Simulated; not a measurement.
# NaI (Sodium Iodide): levels of theory compared

Aim: a comparison of 6 runs (UHF/STO-3G, B3LYP/STO-3G, PBE0/STO-3G, UPBE/STO-3G, UPBE0/STO-3G, wB97M-V/STO-3G) of NaI (Sodium Iodide). 

The results are computed with an electronic-structure code.

31 further runs of the same task are left out: 7 that didn't finish, 24 set aside as unsound or not needed.

**What is known from experiment.**

The values below are for the diatomic molecule in the gas phase and come from reference works; they suit a general comparison better than a fine test.

The equilibrium bond length $R_e$ is $2.711\ \text{Å}$ [7]. The electric dipole moment is $9.236\ \mathrm{D}$ [5], also given as $9.24\ \mathrm{D}$ [4]. The nuclear quadrupole coupling of $^{127}\mathrm{I}$ has a magnitude of $259.87\ \mathrm{MHz}$ [8]; this is an old value, and later measurements differ from it slightly.

The dissociation energy $D_0$, counted from the vibrational ground state, is $3.00\ \mathrm{eV}$ [7]. Another compilation gives the bond energy as $297\ \mathrm{kJ\,mol^{-1}}$ [6], or about $3.1\ \mathrm{eV}$. Spin-orbit coupling in the free iodine atom lowers the dissociation limit by about $0.3\ \mathrm{eV}$, so a calculation without it gives too strong a bond. Zero-point motion matters far less, placing $D_0$ only about $0.02\ \mathrm{eV}$ below the well depth.

The first ionisation energy is listed as $7.64\ \mathrm{eV}$ [3]. An appearance potential of $8.7 \pm 0.3\ \mathrm{eV}$ for the parent ion $\mathrm{NaI^+}$, measured on the vapour [2], is an old result from linear extrapolation and lies about $1\ \mathrm{eV}$ above the photoionisation threshold; the lower value is therefore preferred. The electron affinity of the molecule is $0.865 \pm 0.01\ \mathrm{eV}$ [1].

Sources

[1] a printed reference work, on electron affinities of molecules and radicals
[2] a printed reference work, on appearance potentials of alkali halide vapours
[3] a printed reference work, on ionisation energies of gas-phase atoms and small molecules
[4] a printed reference work, on molecular shape, bond polarity and dipole moments
[5] a printed reference work, on electric dipole moments of small molecules
[6] a printed reference work, on melting points, boiling points and bond dissociation energies
[7] a printed reference work, on ionic bonding in alkali halide molecules
[8] a printed reference work, on nuclear quadrupole coupling in diatomic halides

The runs below aren't set against these values.

### 1 The structure to begin with

NaI has 2 atoms, charge 0, and is taken as a singlet. As SMILES, `[Na][I]`. The I2–Na1 distance was set to 3.393 Å, away from the relaxed value.

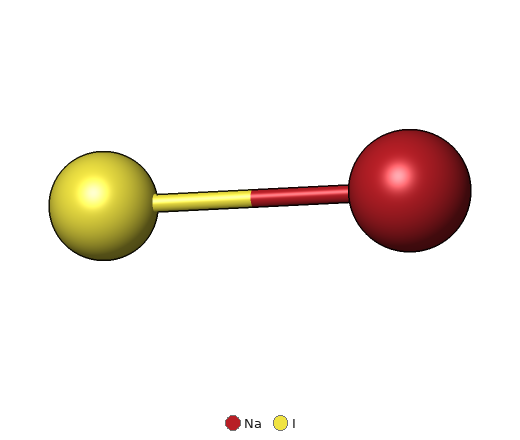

Viewed from a chosen angle; sodium red, iodine yellow.

### 2 The energy at UHF/STO-3G (run 1)

Contents of job.yaml:

```yaml
crystal:
  periodic: [false, false, false]
  atoms:
    - symbol: Na
      position_ang: [-0.000000, 0.000000, -0.634290]
    - symbol: I
      position_ang: [0.000000, -0.000000, 2.758810]
basis:
  gaussian:
    orbitals: STO-3G
magnetization:
  spin_polarized: true
hamiltonian:
  xc: hf
accuracy: high
```

On the command line:

```
$ dft run job.yaml --threads 1 --pin off --max-ram 3480MiB --events-out events.jsonl --progress --plain --runs-dir runs
```

The program printed:

```text
Warning: RAYON_NUM_THREADS=1 ignored (pool sized by the plan → 1); use --threads N
Functional definition: HF
  name "HF"
  exchange = exact_x
  correlation = 0
455 factors; integrals over basis functions are off by at most 8.4e-9 eV
mean field evaluation 1: about -190766.7937 eV, gradient 8.3e0 eV
mean field evaluation 2: about -190766.8089 eV, gradient 8.3e0 eV
mean field evaluation 4: about -190767.2114 eV, gradient 3.9e-1 eV
mean field evaluation 8: about -190767.2164 eV, gradient 1.0e-4 eV
mean field -190767.21635080 eV, -7010.5658942283 hartree, gradient 8.7e-9 eV, S^2 0.000000; 0 other end points of the search recorded, 0 dependent functions left out
reference -190767.21635080 eV, -7010.5658942283 hartree; 32, 32 occupied and 4, 4 virtual orbitals, 455 factors
Total energy: -190767.21635080 eV, -7010.5658942283 hartree
```

Wall time 0.42 s (1 thread of Intel Xeon 6975P-C (Granite Rapids), shared host); peak memory 0.11 GiB.

### 3 The energy at B3LYP/STO-3G (run 2)

Contents of in.yaml:

```yaml
crystal:
  periodic: [false, false, false]
  atoms:
    - {symbol: Na, position_ang: [-0.000000, 0.000000, -0.634290]}
    - {symbol: I, position_ang: [0.000000, -0.000000, 2.758810]}
basis:
  gaussian:
    orbitals: STO-3G
hamiltonian:
  xc: {name: B3LYP}
accuracy: high
```

On the command line:

```
$ dft run in.yaml --threads 1 --pin off --max-ram 3480MiB --events-out events.jsonl --progress --plain --runs-dir runs
```

The program printed:

```text
Warning: RAYON_NUM_THREADS=1 ignored (pool sized by the plan → 1); use --threads N
Functional definition: B3LYP
  name "B3LYP"
  parameter a0 = 0.2
  parameter ax = 0.72
  parameter ac = 0.81
  exchange = (1 - a0 - ax)*slater_x + ax*b88_x + a0*exact_x
  correlation = (1 - ac)*vwn_rpa_c + ac*lyp_c
455 factors; integrals over basis functions are off by at most 8.4e-9 eV
mean field evaluation 1: about -190835.4338 eV, gradient 1.7e1 eV
mean field evaluation 2: about -190835.5634 eV, gradient 1.5e1 eV
mean field evaluation 4: about -190836.3472 eV, gradient 1.2e-1 eV
mean field evaluation 8: about -190836.3509 eV, gradient 4.7e-4 eV
mean field -190836.35093724 eV, -7013.1065434189 hartree, gradient 6.5e-8 eV, S^2 0.000000; 0 other end points of the search recorded, 0 dependent functions left out
reference -190836.35096373 eV, -7013.1065443924 hartree; 32, 32 occupied and 4, 4 virtual orbitals, 455 factors
Total energy: -190836.35096373 eV, -7013.1065443924 hartree
```

Wall time 0.93 s (1 thread of Intel Xeon 6975P-C (Granite Rapids), shared host); peak memory 0.13 GiB.

Run 3 isn't shown in full; the table further down has it.

### 4 A single-point energy at UPBE/STO-3G (run 4)

in.yaml, as its differences from that of step 3:

```diff
@@ -6,6 +6,5 @@
 basis:
-  gaussian:
-    orbitals: STO-3G
-hamiltonian:
-  xc: {name: B3LYP}
+  gaussian: {orbitals: STO-3G}
+magnetization: {spin_polarized: true}
+hamiltonian: {xc: pbe}
 accuracy: high
```

On the command line:

```
$ dft run in.yaml --threads 1 --pin off --max-ram 3480MiB --events-out events.jsonl --progress --plain --runs-dir runs
```

The program printed:

```text
Warning: RAYON_NUM_THREADS=1 ignored (pool sized by the plan → 1); use --threads N
Functional definition: PBE
  name "PBE"
  parameter kappa = 0.804
  parameter beta = 0.06672455060314922
  exchange = pbe_x(kappa = kappa, mu = beta*pi^2/3)
  correlation = pbe_c(beta = beta)
455 factors; integrals over basis functions are off by at most 8.4e-9 eV
mean field evaluation 1: about -190814.4655 eV, gradient 1.4e1 eV
mean field evaluation 2: about -190805.6709 eV, gradient 3.0e1 eV
mean field evaluation 4: about -190815.5875 eV, gradient 1.2e0 eV
mean field evaluation 8: about -190815.6180 eV, gradient 5.1e-4 eV
mean field evaluation 16: about -190815.6180 eV, gradient 9.6e-8 eV
mean field -190815.61801020 eV, -7012.3446224036 hartree, gradient 9.6e-8 eV, S^2 0.000000; 0 other end points of the search recorded, 0 dependent functions left out
reference -190815.61801198 eV, -7012.3446224688 hartree; 32, 32 occupied and 4, 4 virtual orbitals, 455 factors
Total energy: -190815.61801198 eV, -7012.3446224688 hartree
```

Wall time 1.4 s (1 thread of Intel Xeon 6975P-C (Granite Rapids), shared host); peak memory 0.15 GiB.

Run 5 isn't shown in full; the table further down has it.

### 5 A single-point energy at wB97M-V/STO-3G (run 6)

Contents of molecule.yaml:

```yaml
crystal:
  periodic: [false, false, false]
  atoms:
    - symbol: Na
      position_ang: [-0.000000, 0.000000, -0.634290]
    - symbol: I
      position_ang: [0.000000, -0.000000, 2.758810]
basis:
  gaussian: {orbitals: STO-3G}
accuracy: high
hamiltonian: {xc: {name: wB97M-V}}
```

On the command line:

```
$ dft run molecule.yaml --threads 1 --pin off --max-ram 3480MiB --events-out events.jsonl --progress --plain --runs-dir runs
```

The program printed:

```text
Warning: RAYON_NUM_THREADS=1 ignored (pool sized by the plan → 1); use --threads N
Functional definition: wB97M-V
  name "wB97M-V"
  parameter omega = 0.3/bohr
  parameter cx = 0.15
  parameter cx01 = 1.007
  parameter cx10 = 0.259
  parameter css00 = 0.443
  parameter css04 = -1.437
  parameter css10 = -4.535
  parameter css20 = -3.390
  parameter css43 = 4.278
  parameter cos00 = 1.000
  parameter cos10 = 1.358
  parameter cos20 = 2.924
  parameter cos21 = -8.812
  parameter cos60 = -1.390
  parameter cos61 = 9.142
  parameter b = 6.0
  parameter c = 0.01
  gx(w, u) = 1 - cx + cx01*u + cx10*w
  gss(w, u) = css00 + css04*u^4 + css10*w + css20*w^2 + css43*w^4*u^3
  gos(w, u) = cos00 + cos10*w + (cos20 + cos21*u)*w^2 + (cos60 + cos61*u)*w^6
  exchange = spin_sum(e_x_unif_sr(omega)*gx(b97_w, b97_u_x)) + cx*exact_x_sr(omega) + exact_x_lr(omega)
  correlation = spin_sum(e_c_pw_mod_same_spin*gss(b97_w, b97_u_same))
      + integral(e_c_pw_mod_opposite_spin*gos(b97_w_opposite, b97_u_opposite)) + vv10(b, c)
455 factors; integrals over basis functions are off by at most 8.4e-9 eV
123 factors; integrals over basis functions are off by at most 1.5e-9 eV
mean field evaluation 1: about -190839.1767 eV, gradient 1.6e1 eV
mean field evaluation 2: about -190839.7869 eV, gradient 7.0e0 eV
mean field evaluation 4: about -190839.8878 eV, gradient 9.9e-2 eV
mean field evaluation 8: about -190839.8981 eV, gradient 1.5e-3 eV
mean field evaluation 16: about -190839.8981 eV, gradient 1.2e-9 eV
mean field -190839.89810010 eV, -7013.2368992497 hartree, gradient 1.2e-9 eV, S^2 0.000000; 0 other end points of the search recorded, 0 dependent functions left out
reference -190839.89810237 eV, -7013.2368993332 hartree; 32, 32 occupied and 4, 4 virtual orbitals, 455 factors
Total energy: -190839.89810237 eV, -7013.2368993332 hartree
```

Wall time 11 s (1 thread of Intel Xeon 6975P-C (Granite Rapids), shared host); peak memory 0.34 GiB.

### 6 All runs side by side

```tsv
run	level	energy (Eh)	wall time
1	UHF/STO-3G	-7010.565894	0.42 s
2	B3LYP/STO-3G	-7013.106544	0.93 s
3	PBE0/STO-3G	-7012.732579	1 s
4	UPBE/STO-3G	-7012.344622	1.4 s
5	UPBE0/STO-3G	-7012.732579	1.6 s
6	wB97M-V/STO-3G	-7013.236899	11 s
```

### 7 Outcome

| quantity | value |
| --- | --- |
| run 6: total energy | -7013.23690 Eh |

In words: Totals of different functionals can't be ranked against each other. In runs 1, 2, 3, 4, 5, 6 the basis is minimal, so the values are rough. In runs 1, 2, 3, 4, 5, 6 relativity is left out where basis or elements ask for it. All runs together took 16 s, the longest 11 s.
